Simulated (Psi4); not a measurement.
**BrF (bromine fluoride) at B3LYP/def2-SVP (sweep point 4)**

What is the energy change on altering one bond length of BrF (bromine fluoride) at B3LYP/def2-SVP (sweep point 4)? 

The calculation is run with Psi4 1.11.

**Experimental background.**

All values here are compiled ones for gaseous BrF, better suited to checking a calculation broadly than to fine tests.

The bond length is given as 1.76 Å, mainly from molecular spectroscopy [4], and as 1.7556 Å [5]. The second is an older value, slightly below the usual equilibrium length of 1.76 Å, so its last two digits should carry little weight.

The bond dissociation energy is 59.4 kcal/mol at 298 K [9]. The same figure recurs elsewhere [10][11] and counts once; it is old, and some later compilations give more. A static calculation without spin-orbit coupling should come out roughly 4 kcal/mol higher, mostly because of the splitting in atomic bromine. Zero-point energy, about 1 kcal/mol, is nearly cancelled by the thermal correction to 298 K.

The formation enthalpy is −58.6 kJ/mol at 298.15 K [1], −12.1 ± 0.4 kcal/mol (about −51 kJ/mol) at 0 K [3], and −93.8 kJ/mol in another compilation [2]. The first two agree once the heat content of the elements, chiefly condensed bromine, is allowed for. Combined with the enthalpies of the gaseous atoms, −58.6 kJ/mol also reproduces the dissociation energy above, whereas −93.8 kJ/mol would require a bond stronger by some 35 kJ/mol and is doubtful.

The dipole moment is listed as 1.42 D [6] and 1.29 D [7]. The lower figure is an old microwave value, and later measurements support the higher.

The ⁷⁹Br quadrupole coupling is 1089.0 MHz in magnitude [8], an old value that tests the size of the computed field gradient but not its sign.

Sources

[1] a printed reference work, on standard electrode potentials and thermochemical data tables
[2] a printed reference work, on standard thermodynamic properties of inorganic substances
[3] a printed reference work, on enthalpies of formation of small gas molecules
[4] a printed reference work, on bond energies and bond lengths of simple molecules
[5] a printed reference work, on bond force constants and lengths of diatomic molecules
[6] a printed reference work, on molecular shape, bond polarity and dipole moments
[7] a printed reference work, on preparation and properties of halogen fluorides
[8] a printed reference work, on nuclear quadrupole coupling in diatomic halides
[9] a printed reference work, on bond dissociation energies of gaseous molecules
[10] a printed reference work, on lone pairs, electronegativity and diatomic bond energies
[11] a printed reference work, on thermodynamic properties of gaseous interhalogen compounds

This is context; the session makes no direct comparison.

**1. The structure to begin with**

BrF: 2 atoms, total charge 0, spin state singlet. SMILES: `FBr`. The shape is that of a PBE0-D4/def2-TZVP optimisation.

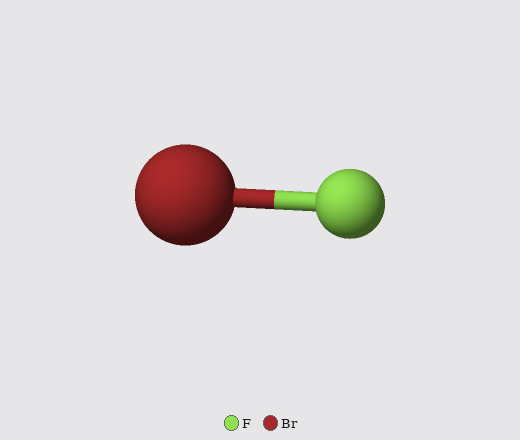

The structure, seen from a chosen angle (fluorine green, bromine red).

**2. A single-point energy at B3LYP/def2-SVP (sweep point 4)**

Contents of calc.in:

```
memory 1600 MB

molecule {
  0 1
  F      0.000000     0.000000     0.023210
  Br     0.000000     0.000000     1.776730
  symmetry c1
}

set {
  basis                def2-SVP
  puream               true
  scf_type             pk
  dft_radial_points    99
  dft_spherical_points 590
}

result, w = energy("b3lyp", return_wfn=True)
print_variables()
```

On the command line:

```bash
$ psi4 -n 1 calc.in calc.out
```

calc.out:

```text
[...]
  Running in c1 symmetry.
[...]
  Nuclear repulsion =   95.060690132447888
[...]
  Multiplicity = 1
[...]
  Nalpha       = 22
  Nbeta        = 22
[...]
    Number of basis functions: 46
[...]
   @RKS iter   1: -2673.31735593588428   -1.37864e+00   2.82211e-02 ADIIS/DIIS
[...]
   @RKS iter   8: -2673.56016091633546   -2.18915e-09   1.48033e-07 DIIS
[...]
    Orbital Energies [Eh]
    ---------------------
    Doubly Occupied:
       1A   -482.857594     2A    -62.538196     3A    -56.372849
       4A    -56.365859     5A    -56.365859     6A    -24.711327
       7A     -8.756551     8A     -6.597090     9A     -6.573072
      10A     -6.573072    11A     -2.709764    12A     -2.702982
      13A     -2.702982    14A     -2.684125    15A     -2.684125
      16A     -1.184428    17A     -0.788540    18A     -0.501057
      19A     -0.454918    20A     -0.454918    21A     -0.305624
      22A     -0.305624
[...]
  @RKS Final Energy: -2673.56016091633546
   => Energetics <=
    Nuclear Repulsion Energy =             95.0606901324478883
    One-Electron Energy =               -3909.2972443916291923
    Two-Electron Energy =                1222.5596986308194118
    DFT Exchange-Correlation Energy =     -81.8833052879737409
    Empirical Dispersion Energy =           0.0000000000000000
    VV10 Nonlocal Energy =                  0.0000000000000000
    Total Energy =                      -2673.5601609163359171
[...]
 Multipole Moments:
 ------------------------------------------------------------------------------------
     Multipole            Electronic (a.u.)      Nuclear  (a.u.)        Total (a.u.)
 ------------------------------------------------------------------------------------
 L = 1.  Multiply by 2.5417464519 to convert [e a0] to [Debye]
 Dipole X            :          0.0000000            0.0000000            0.0000000
 Dipole Y            :         -0.0000000            0.0000000           -0.0000000
 Dipole Z            :          2.1349651           -1.5337389            0.6012262
 Magnitude           :                                                    0.6012262
[...]
```

Wall time 4.2 s (1 thread of Intel Xeon at 2.70GHz, shared host); peak memory 0.34 GiB.

**3. The distorted shape, same level**

Contents of job.inp:

```
memory 1600 MB

molecule {
  0 1
  F      0.000000     0.000000    -0.853570
  Br     0.000000     0.000000     1.776730
  units angstrom
  symmetry c1
}

set globals {
  basis                def2-SVP
  reference            rks
  puream               true
  scf_type             pk
  dft_radial_points    99
  dft_spherical_points 590
}

energy_value = energy("b3lyp")
```

On the command line:

```bash
$ psi4 -n 1 job.inp job.out
```

job.out:

```text
[...]
  Running in c1 symmetry.
[...]
  Nuclear repulsion =   63.373311546610658
[...]
  Multiplicity = 1
[...]
  Nalpha       = 22
  Nbeta        = 22
[...]
    Number of basis functions: 46
[...]
   @RKS iter   1: -2673.15754259823962   -1.55855e+00   2.86067e-02 ADIIS/DIIS
[...]
   @RKS iter  10: -2673.46568159044091   -5.33282e-09   2.03075e-07 DIIS
[...]
    Orbital Energies [Eh]
    ---------------------
    Doubly Occupied:
       1A   -482.883854     2A    -62.563329     3A    -56.398395
       4A    -56.391042     5A    -56.391042     6A    -24.695834
       7A     -8.779151     8A     -6.619606     9A     -6.595703
      10A     -6.595703    11A     -2.731581    12A     -2.725466
      13A     -2.725466    14A     -2.706744    15A     -2.706744
      16A     -1.086512    17A     -0.812159    18A     -0.403261
      19A     -0.383080    20A     -0.383080    21A     -0.346163
      22A     -0.346163
[...]
  @RKS Final Energy: -2673.46568159044091
   => Energetics <=
    Nuclear Repulsion Energy =             63.3733115466106582
    One-Electron Energy =               -3845.6532971277761135
    Two-Electron Energy =                1190.5767395991488229
    DFT Exchange-Correlation Energy =     -81.7624356084245250
    Empirical Dispersion Energy =           0.0000000000000000
    VV10 Nonlocal Energy =                  0.0000000000000000
    Total Energy =                      -2673.4656815904409086
[...]
 Multipole Moments:
 ------------------------------------------------------------------------------------
     Multipole            Electronic (a.u.)      Nuclear  (a.u.)        Total (a.u.)
 ------------------------------------------------------------------------------------
 L = 1.  Multiply by 2.5417464519 to convert [e a0] to [Debye]
 Dipole X            :          0.0000000            0.0000000            0.0000000
 Dipole Y            :         -0.0000000            0.0000000           -0.0000000
 Dipole Z            :          3.3268796           -2.3006258            1.0262538
 Magnitude           :                                                    1.0262538
[...]
```

Run time: 4.5 s. Hardware: 1 thread of Intel Xeon at 2.70GHz, shared host; peak memory 0.33 GiB.

**4. Results**

At B3LYP/def2-SVP (sweep point 4):

```
                                                          quantity           value
                                         first shape: total energy  -2673.56016 Eh
                                        first shape: dipole moment          1.53 D
                                          first shape: HOMO energy        -8.32 eV
                                          first shape: LUMO energy        -3.25 eV
                                        first shape: HOMO–LUMO gap         5.06 eV
                                     distorted shape: total energy  -2673.46568 Eh
                                    distorted shape: dipole moment          2.61 D
                                      distorted shape: HOMO energy        -9.42 eV
                                      distorted shape: LUMO energy        -7.56 eV
                                    distorted shape: HOMO–LUMO gap         1.86 eV
energy change with the F1–Br2 bond stretched from 1.754 to 2.630 Å        2.571 eV
```

What this shows: One bond (distorted shape) is far stretched, which a spin-restricted single reference describes badly; a broken-symmetry solution may lie lower. With the F1–Br2 bond stretched from 1.754 to 2.630 Å the energy rises by 2.57 eV (59 kcal/mol). The first shape isn't relaxed at this level, so the change isn't measured from a minimum. A restricted reference can't describe the breaking bond well at this length.
